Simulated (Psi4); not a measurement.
**SiH2 (SMILES [H][Si][H]) at FNO-CCSD(T)/cc-pVDZ (density fitting, density fitting for correlation, occ tolerance 0.0001)**

What is the energy change on altering one bond length of SiH2 at FNO-CCSD(T)/cc-pVDZ (density fitting, density fitting for correlation, occ tolerance 0.0001)? 

The calculation is run with Psi4 1.11.

6 further runs of the same task are left out: 1 that didn't finish, 5 set aside as unsound or not needed.

**Experimental background.**

Silylene is a bent molecule with a singlet ground state, in which silicon keeps a lone pair of largely s character and binds the two hydrogens mainly through its p orbitals, so that the H–Si–H angle lies close to a right angle. Reference works give this angle as 92.5° [1] and, for the effective r₀ structure, 92.1° [4]; the Si–H bond length is given as 0.1516 nm [1].

The compiled rotational constants of the ground vibrational level are A₀ = 8.096 cm⁻¹, B₀ = 7.021 cm⁻¹ and C₀ = 3.700 cm⁻¹ [4]. Zero-point motion lowers them slightly, by roughly 2% or less, from the constants of the static equilibrium geometry.

The lone pair also governs the lowest singlet excitation, Ã ¹B₁ ← X̃¹A₁, which promotes one of its electrons into the empty out-of-plane p orbital. Laser-induced fluorescence in silane or disilane plasmas uses excitation at 580 nm [5]. This wavelength pumps a single vibronic band, and is neither an absorption maximum nor a vertical excitation energy.

For the energy of forming the molecule from the elements, a reference work gives an enthalpy of 273 ± 2 kJ/mol for the singlet at 298 K [3]. Older compiled values are lower: kinetic work is quoted at 243, 248, 254 ± 5 and 256 ± 5 kJ/mol [1], and another compilation gives 245.2 ± 15 kJ/mol at 298 K [2]. Later work supports a value near 273 kJ/mol, which is therefore the one to set beside a calculation. The comparison requires the singlet state, since the triplet lies well above it. As compiled figures, these values suit a general check of structure and energetics better than a fine test of method.

Sources

[1] a printed reference work, on structures and heats of formation of silylenes
[2] a printed reference work, on heats of formation of free radicals
[3] a printed reference work, on enthalpies of formation of free radicals
[4] a printed reference work, on rotational constants and geometry of small molecules
[5] a printed reference work, on laser-induced fluorescence detection of plasma species

This is context; the session makes no direct comparison.

**1. The molecule**

SiH2 has 3 atoms, charge 0, and is taken as a singlet. As SMILES, `[H][Si][H]`. The shape is that of a GFN2-xTB optimisation.

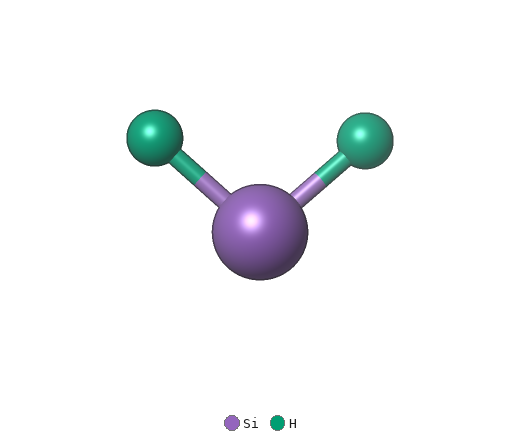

The structure, seen from a chosen angle (silicon purple, hydrogen teal).

**2. A single-point energy at FNO-CCSD(T)/cc-pVDZ (density fitting, density fitting for correlation, occ tolerance 0.0001)**

Input file h2si.inp:

```
memory 1600 MB

molecule m {
  Si
  H 1 1.485751
  H 1 1.48522 2 97.06744
  units angstrom
}

set {
  scf_type df
  freeze_core true
  cc_type df
  occ_tolerance 0.0001
}

energy_value, wavefunction = energy('fno-ccsd(t)/cc-pVDZ', return_wfn=True)
print_variables()
```

On the command line:

```sh
$ psi4 -n 1 h2si.inp h2si.out
```

h2si.out:

```text
[...]
  Running in cs symmetry.
[...]
  Nuclear repulsion =   10.212186708768453
[...]
  Multiplicity = 1
[...]
  Nalpha       = 8
  Nbeta        = 8
[...]
    Number of basis functions: 28
[...]
   @DF-RHF iter   1:  -290.01018214371192   -5.41104e-01   3.27410e-03 DIIS/ADIIS
[...]
   @DF-RHF iter   9:  -290.01727765472100   -3.41061e-13   1.80381e-09 DIIS
[...]
    Orbital Energies [Eh]
    ---------------------
    Doubly Occupied:
       1Ap   -68.798288     2Ap    -6.144914     1App   -4.248449
       3Ap    -4.246449     4Ap    -4.245213     5Ap    -0.681681
       6Ap    -0.470848     7Ap    -0.328919
[...]
  @DF-RHF Final Energy:  -290.01727765472100
   => Energetics <=
    Nuclear Repulsion Energy =             10.2121867087684528
    One-Electron Energy =                -422.1294072820667225
    Two-Electron Energy =                 121.8999429185772669
    Total Energy =                       -290.0172776547209992
[...]
 Multipole Moments:
 ------------------------------------------------------------------------------------
     Multipole            Electronic (a.u.)      Nuclear  (a.u.)        Total (a.u.)
 ------------------------------------------------------------------------------------
 L = 1.  Multiply by 2.5417464519 to convert [e a0] to [Debye]
 Dipole X            :          1.1294042           -1.2878278           -0.1584237
 Dipole Y            :          0.9990358           -1.1384873           -0.1394515
 Dipole Z            :          0.0000000            0.0000000            0.0000000
 Magnitude           :                                                    0.2110564
[...]
      * MP2 total energy:                  -290.105086400119
[...]
      * CCSD total energy:                 -290.133672748354
[...]
      * CCSD(T) total energy                -290.135861408571
[...]
```

Run time: 3.6 s. Hardware: 1 thread of AMD EPYC 7R43 (Zen 3), shared host; peak memory 0.27 GiB.

**3. The distorted shape, same level**

Input file job.dat:

```
memory 1600 mb

molecule system {
  Si
  H 1 r2
  H 1 r3 2 a3

  r2 = 2.9715
  r3 = 1.48522
  a3 = 97.06744
}

set scf_type df
set freeze_core true
set cc_type df
set occ_tolerance 0.0001

E, wfn = energy("fno-ccsd(t)/cc-pVDZ", return_wfn=True)
print_variables()
```

On the command line:

```sh
$ psi4 -i job.dat -o job.out -n 1
```

job.out:

```text
[...]
  Running in cs symmetry.
[...]
  Nuclear repulsion =    7.633307439516045
[...]
  Multiplicity = 1
[...]
  Nalpha       = 8
  Nbeta        = 8
[...]
    Number of basis functions: 28
[...]
   @DF-RHF iter   1:  -289.86651862064235   -6.54948e-01   4.13901e-03 DIIS/ADIIS
[...]
   @DF-RHF iter  10:  -289.87760296297995   -9.09495e-13   4.11348e-09 DIIS
[...]
    Orbital Energies [Eh]
    ---------------------
    Doubly Occupied:
       1Ap   -68.891231     2Ap    -6.229107     1App   -4.330734
       3Ap    -4.328883     4Ap    -4.328063     5Ap    -0.682948
       6Ap    -0.420911     7Ap    -0.280999
[...]
  @DF-RHF Final Energy:  -289.87760296297995
   => Energetics <=
    Nuclear Repulsion Energy =              7.6333074395160452
    One-Electron Energy =                -416.0360660074645693
    Two-Electron Energy =                 118.5251556049685462
    Total Energy =                       -289.8776029629799496
[...]
 Multipole Moments:
 ------------------------------------------------------------------------------------
     Multipole            Electronic (a.u.)      Nuclear  (a.u.)        Total (a.u.)
 ------------------------------------------------------------------------------------
 L = 1.  Multiply by 2.5417464519 to convert [e a0] to [Debye]
 Dipole X            :          1.0866733           -1.2878278           -0.2011546
 Dipole Y            :          4.1341862           -2.4366372            1.6975490
 Dipole Z            :          0.0000000            0.0000000            0.0000000
 Magnitude           :                                                    1.7094256
[...]
      * MP2 total energy:                  -289.977338425406
[...]
      * CCSD total energy:                 -290.027801866597
[...]
      * CCSD(T) total energy                -290.035755336558
[...]
```

Run time: 3.9 s. Hardware: 1 thread of AMD EPYC 7R43 (Zen 3), shared host; peak memory 0.27 GiB.

**4. Outcome**

At FNO-CCSD(T)/cc-pVDZ (density fitting, density fitting for correlation, occ tolerance 0.0001), 5 core orbitals frozen:

```
                                                          quantity          value
                                         first shape: total energy  -290.13586 Eh
                  first shape: HOMO energy (Hartree–Fock orbitals)       -8.95 eV
                  first shape: LUMO energy (Hartree–Fock orbitals)        0.31 eV
                first shape: HOMO–LUMO gap (Hartree–Fock orbitals)        9.26 eV
          first shape: correlation energy (5 core orbitals frozen)     -118.6 mEh
                                       first shape: (T) correction      -2.19 mEh
                                        first shape: T1 diagnostic          0.013
                                     distorted shape: total energy  -290.03576 Eh
              distorted shape: HOMO energy (Hartree–Fock orbitals)       -7.65 eV
              distorted shape: LUMO energy (Hartree–Fock orbitals)       -0.68 eV
            distorted shape: HOMO–LUMO gap (Hartree–Fock orbitals)        6.97 eV
      distorted shape: correlation energy (5 core orbitals frozen)     -158.2 mEh
                                   distorted shape: (T) correction      -7.95 mEh
                                    distorted shape: T1 diagnostic          0.068
energy change with the Si1–H2 bond stretched from 1.486 to 2.971 Å       2.724 eV
```

In words: One bond (distorted shape) is far stretched, which a spin-restricted single reference describes badly; perturbation theory on it can break down and give far too much correlation. With the Si1–H2 bond stretched from 1.486 to 2.971 Å the energy rises by 2.72 eV (263 kJ/mol). The first shape isn't relaxed at this level, so the change isn't measured from a minimum. A restricted reference can't describe the breaking bond well at this length. The triples (first shape) make up 1.8 % of the correlation energy. The T1 diagnostic (distorted shape) of 0.068 is above the customary mark for such species, so a single reference may not serve. The triples (distorted shape) make up 5.0 % of the correlation energy.
